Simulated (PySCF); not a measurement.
# doublet [Cl2]−: levels of theory compared

Wanted: a comparison of 6 runs (UB3LYP/6-31G*, U-r2SCAN/aug-cc-pVTZ, U-revPBE/aug-cc-pVTZ, UBHLYP/aug-cc-pVTZ, UM06-L/aug-cc-pVTZ, UPBE/aug-cc-pVTZ) of doublet [Cl2]−. Input form: a Python script.

Program for the calculation: PySCF 2.14.0.

2 further runs of the same task are left out: 2 set aside as unsound or not needed. Runs told in other sessions of the task aren't counted.

**Experimental background.**

Molecular chlorine, $\mathrm{Cl_2}$: measured properties

Chlorine is a diatomic gas under ordinary conditions. The values below are compiled ones from reference works and describe the gaseous molecule.

Spectroscopy gives an equilibrium bond length of $0.1989\ \mathrm{nm}$ [7]. Another compilation has $1.99\ \text{Å}$ [2], and an old value from band spectra is $1.98\ \text{Å}$ [8]. The harmonic constant of the stretching vibration is listed as $559.7\ \mathrm{cm^{-1}}$ [2]. An older spectroscopic value of $564.9\ \mathrm{cm^{-1}}$ [7] is doubtful, since it lies above the usual harmonic constant of about $560\ \mathrm{cm^{-1}}$, and the observed fundamental is lower still.

The spectroscopic dissociation energy $D_0$ is $2.481\ \mathrm{eV}$ [7]. The bond dissociation energy at $298\ \mathrm{K}$, from thermochemical data, is $58.2\ \mathrm{kcal/mol}$ [5], or about $2.5\ \mathrm{eV}$; the same figure is also tabulated simply as the bond energy [6]. The value at $298\ \mathrm{K}$ is expected to exceed $D_0$ by about $0.04\ \mathrm{eV}$, because it includes the thermal enthalpy of the atoms and the molecule. A static calculation without spin-orbit coupling should give a well deeper than $D_0$ by roughly $0.1\ \mathrm{eV}$, about one third of it from zero-point energy and the rest from the spin-orbit lowering of the two free atoms.

The first ionization energy is given as $11.48 \pm 0.01\ \mathrm{eV}$ [1] and as $11.50\ \mathrm{eV}$ [2]. For the electron affinity there are two older values, $2.44\ \mathrm{eV}$ [13] and $2.5\ \mathrm{eV}$ [12]. Both are close to the accepted adiabatic affinity of about $2.4\ \mathrm{eV}$; the vertical affinity is much smaller, as the bond lengthens considerably in the anion.

The mean polarizability volume is $4.50\ \text{Å}^3$ from molar refraction [11]. Other compiled values are $4.6 \times 10^{-30}\ \mathrm{m^3}$ [10] and an older $46.1 \times 10^{-25}\ \mathrm{cm^3}$ [9], which agree with each other at about $4.6\ \text{Å}^3$.

The molar heat capacity of the gas at constant pressure is $34.13\ \mathrm{J\,K^{-1}\,mol^{-1}}$ at $288.15\ \mathrm{K}$ and $1\ \mathrm{atm}$ [4]. At constant volume it is $6.01\ \mathrm{cal\,K^{-1}\,mol^{-1}}$ at room temperature [3], slightly below the usual value of roughly $6.1$ in the same unit.

Sources

[1] a printed reference work, on ionization potentials of molecular species
[2] a printed reference work, on atomic polarizabilities and spectroscopic constants of diatomic molecules
[3] a printed reference work, on kinetic theory and specific heats of gases
[4] a printed reference work, on heat capacities of gases and energy equipartition
[5] a printed reference work, on bond dissociation energies of gaseous molecules
[6] a printed reference work, on lone pairs, electronegativity and diatomic bond energies
[7] a printed reference work, on molecular spectroscopy data for small molecules
[8] a printed reference work, on interatomic potentials and constants of diatomic molecules
[9] a printed reference work, on high-pressure gas chromatography with supercritical mobile phases
[10] a printed reference work, on induced dipole interactions and molecular polarizabilities
[11] a printed reference work, on dipole moments and polarizabilities of small molecules
[12] a printed reference work, on ionization and excitation processes in gas plasmas
[13] a printed reference work, on molecular dipole moments, polarizabilities and electron affinities

This is context; the session makes no direct comparison.

### Step 1. The system as given

[Cl2]− has 2 atoms, charge -1, and is taken as a doublet. As SMILES of the parent species, `ClCl`. The coordinates come from a GFN2-xTB relaxation. That shape belongs to the parent species and isn't relaxed for this state.

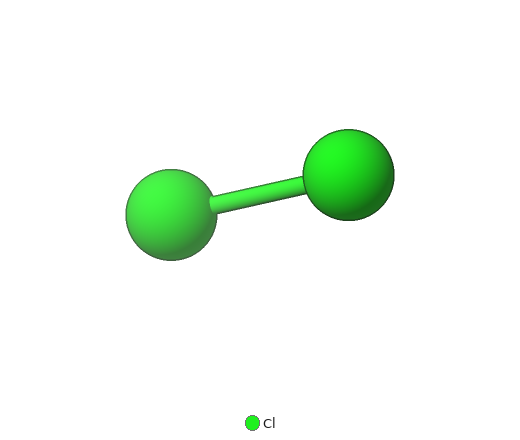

Viewed from a chosen angle; chlorine green.

### Step 2. The energy at UB3LYP/6-31G(d) (spherical functions) (run 1)

Input file run.py:

```python
from pyscf import gto, dft

molecule = gto.M(
    atom='''
Cl   0.859850  -0.286310   0.440860
Cl  -0.859850   0.286310  -0.440860
''',
    basis='6-31g*',
    max_memory=1860,
    verbose=3,
    spin=1,
    charge=-1,
)

calc0 = dft.UKS(molecule, xc='b3lyp')
calc0.conv_tol = 1e-10
calc0.grids.level = 5
calc0.kernel()
if not calc0.converged:
    calc0 = calc0.newton().run(calc0.mo_coeff, calc0.mo_occ)

e_tot = calc0.e_tot
print('Final energy', e_tot)
```

Started as:

```sh
$ OMP_NUM_THREADS=1 python run.py
```

What it wrote:

```text
WARN: HOMO -0.168458195407259 >= LUMO -0.16845819540726

converged SCF energy = -920.368556736541  <S^2> = 0.75153099  2S+1 = 2.0015304
Final energy -920.3685567365414
```

It took 4.8 s on 1 thread of Intel Xeon Platinum 8259CL at 2.50GHz (Skylake/Cascade Lake), shared host; peak memory 0.23 GiB.

### Step 3. The energy at U-r2SCAN/aug-cc-pVTZ (run 2)

Input file input.py:

```python
from pyscf import gto, dft

mol = gto.Mole()
mol.atom = '''
Cl   0.859850  -0.286310   0.440860
Cl  -0.859850   0.286310  -0.440860
'''
mol.basis = 'aug-cc-pvtz'
mol.verbose = 3
mol.spin = 1
mol.charge = -1
mol.max_memory = 1860
mol.build()

calc0 = dft.UKS(mol)
calc0.xc = 'r2scan'
calc0.conv_tol = 1e-10
calc0.grids.level = 5
calc0.kernel()
if not calc0.converged:
    calc0 = calc0.newton().run(calc0.mo_coeff, calc0.mo_occ)

e_tot = calc0.e_tot
print('E(%s) = %.9f' % ('R2SCAN', e_tot))
```

Started as:

```sh
$ OMP_NUM_THREADS=1 python input.py
```

What it wrote:

```text
WARN: HOMO -0.166147999569855 >= LUMO -0.166147999569853

converged SCF energy = -920.382379652249  <S^2> = 0.75360844  2S+1 = 2.0036052
E(R2SCAN) = -920.382379652
```

Run time: 19 s. Hardware: 1 thread of Intel Xeon Platinum 8259CL at 2.50GHz (Skylake/Cascade Lake), shared host; peak memory 0.54 GiB.

Runs 3 to 5 aren't shown in full; the table further down has their settings and results.

### Step 4. A single-point energy at UPBE/aug-cc-pVTZ (run 6)

Input file start.xyz:

```xyz
2
Cl2
Cl     0.859850    -0.286310     0.440860
Cl    -0.859850     0.286310    -0.440860
```

Input file job.py:

```python
from pyscf import gto, dft

mol = gto.Mole()
mol.atom = 'start.xyz'
mol.max_memory = 1860
mol.charge = -1
mol.spin = 1
mol.verbose = 4
mol.basis = 'aug-cc-pvtz'
mol.build()

mf = dft.UKS(mol, xc='pbe')
mf.grids.level = 5
mf.conv_tol = 1e-10
mf.kernel()
if not mf.converged:
    mf = mf.newton().run(mf.mo_coeff, mf.mo_occ)

etot = mf.e_tot
print(f'total energy: {etot:.8f} hartree')
```

Started as:

```sh
$ OMP_NUM_THREADS=1 python job.py
```

What it wrote:

```text
PySCF version 2.14.0

[INPUT] num. atoms = 2
[INPUT] num. electrons = 35
[INPUT] charge = -1
[INPUT] spin (= nelec alpha-beta = 2S) = 1
[INPUT] symmetry False subgroup None
[INPUT] Mole.unit = angstrom
[INPUT] Symbol           X                Y                Z      unit          X                Y                Z       unit  Magmom
[INPUT]  1 Cl     0.859850000000  -0.286310000000   0.440860000000 AA    1.624881008207  -0.541047486724   0.833104659276 Bohr   0.0
[INPUT]  2 Cl    -0.859850000000   0.286310000000  -0.440860000000 AA   -1.624881008207   0.541047486724  -0.833104659276 Bohr   0.0

nuclear repulsion = 75.8738341510311
number of shells = 26
number of NR pGTOs = 150
number of NR cGTOs = 100
basis = aug-cc-pvtz
ecp = {}

[... 78 lines left out ...]
converged SCF energy = -920.073464836064  <S^2> = 0.75124451  2S+1 = 2.0012441
total energy: -920.07346484 hartree
```

Run time: 12 s. Hardware: 1 thread of Intel Xeon Platinum 8259CL at 2.50GHz (Skylake/Cascade Lake), shared host; peak memory 0.49 GiB.

### Step 5. All runs side by side

| run | level | energy (Eh) | HOMO energy (eV) | LUMO energy (eV) | ⟨S²⟩ | wall time |
| --- | --- | --- | --- | --- | --- | --- |
| 1 | UB3LYP/6-31G* (spherical functions) | -920.368557 | 2.22 | 4.99 | 0.752 | 4.8 s |
| 2 | U-r2SCAN/aug-cc-pVTZ | -920.382380 | 1.81 | 3.25 | 0.754 | 19 s |
| 3 | U-revPBE/aug-cc-pVTZ | -920.278513 | 2.02 | 2.85 | 0.751 | 11 s |
| 4 | UBHLYP/aug-cc-pVTZ | -920.439711 | 0.21 | 4.29 | 0.755 | 13 s |
| 5 | UM06-L/aug-cc-pVTZ | -920.420801 | 2.28 | 3.38 | 0.753 | 25 s |
| 6 | UPBE/aug-cc-pVTZ | -920.073465 | 1.96 | 2.79 | 0.751 | 12 s |

### Step 6. Results

| quantity | value |
| --- | --- |
| run 6: total energy | -920.07346 Eh |
| run 6: HOMO energy (highest over α and β) | 1.96 eV |
| run 6: LUMO energy (lowest over α and β) | 2.79 eV |
| run 6: ⟨S²⟩ | 0.751 |

In words: Totals of different functionals can't be ranked against each other. In all runs the HOMO lies above zero, from self-interaction, a short basis or an electron that isn't bound. All runs together took 84 s, the longest 25 s.
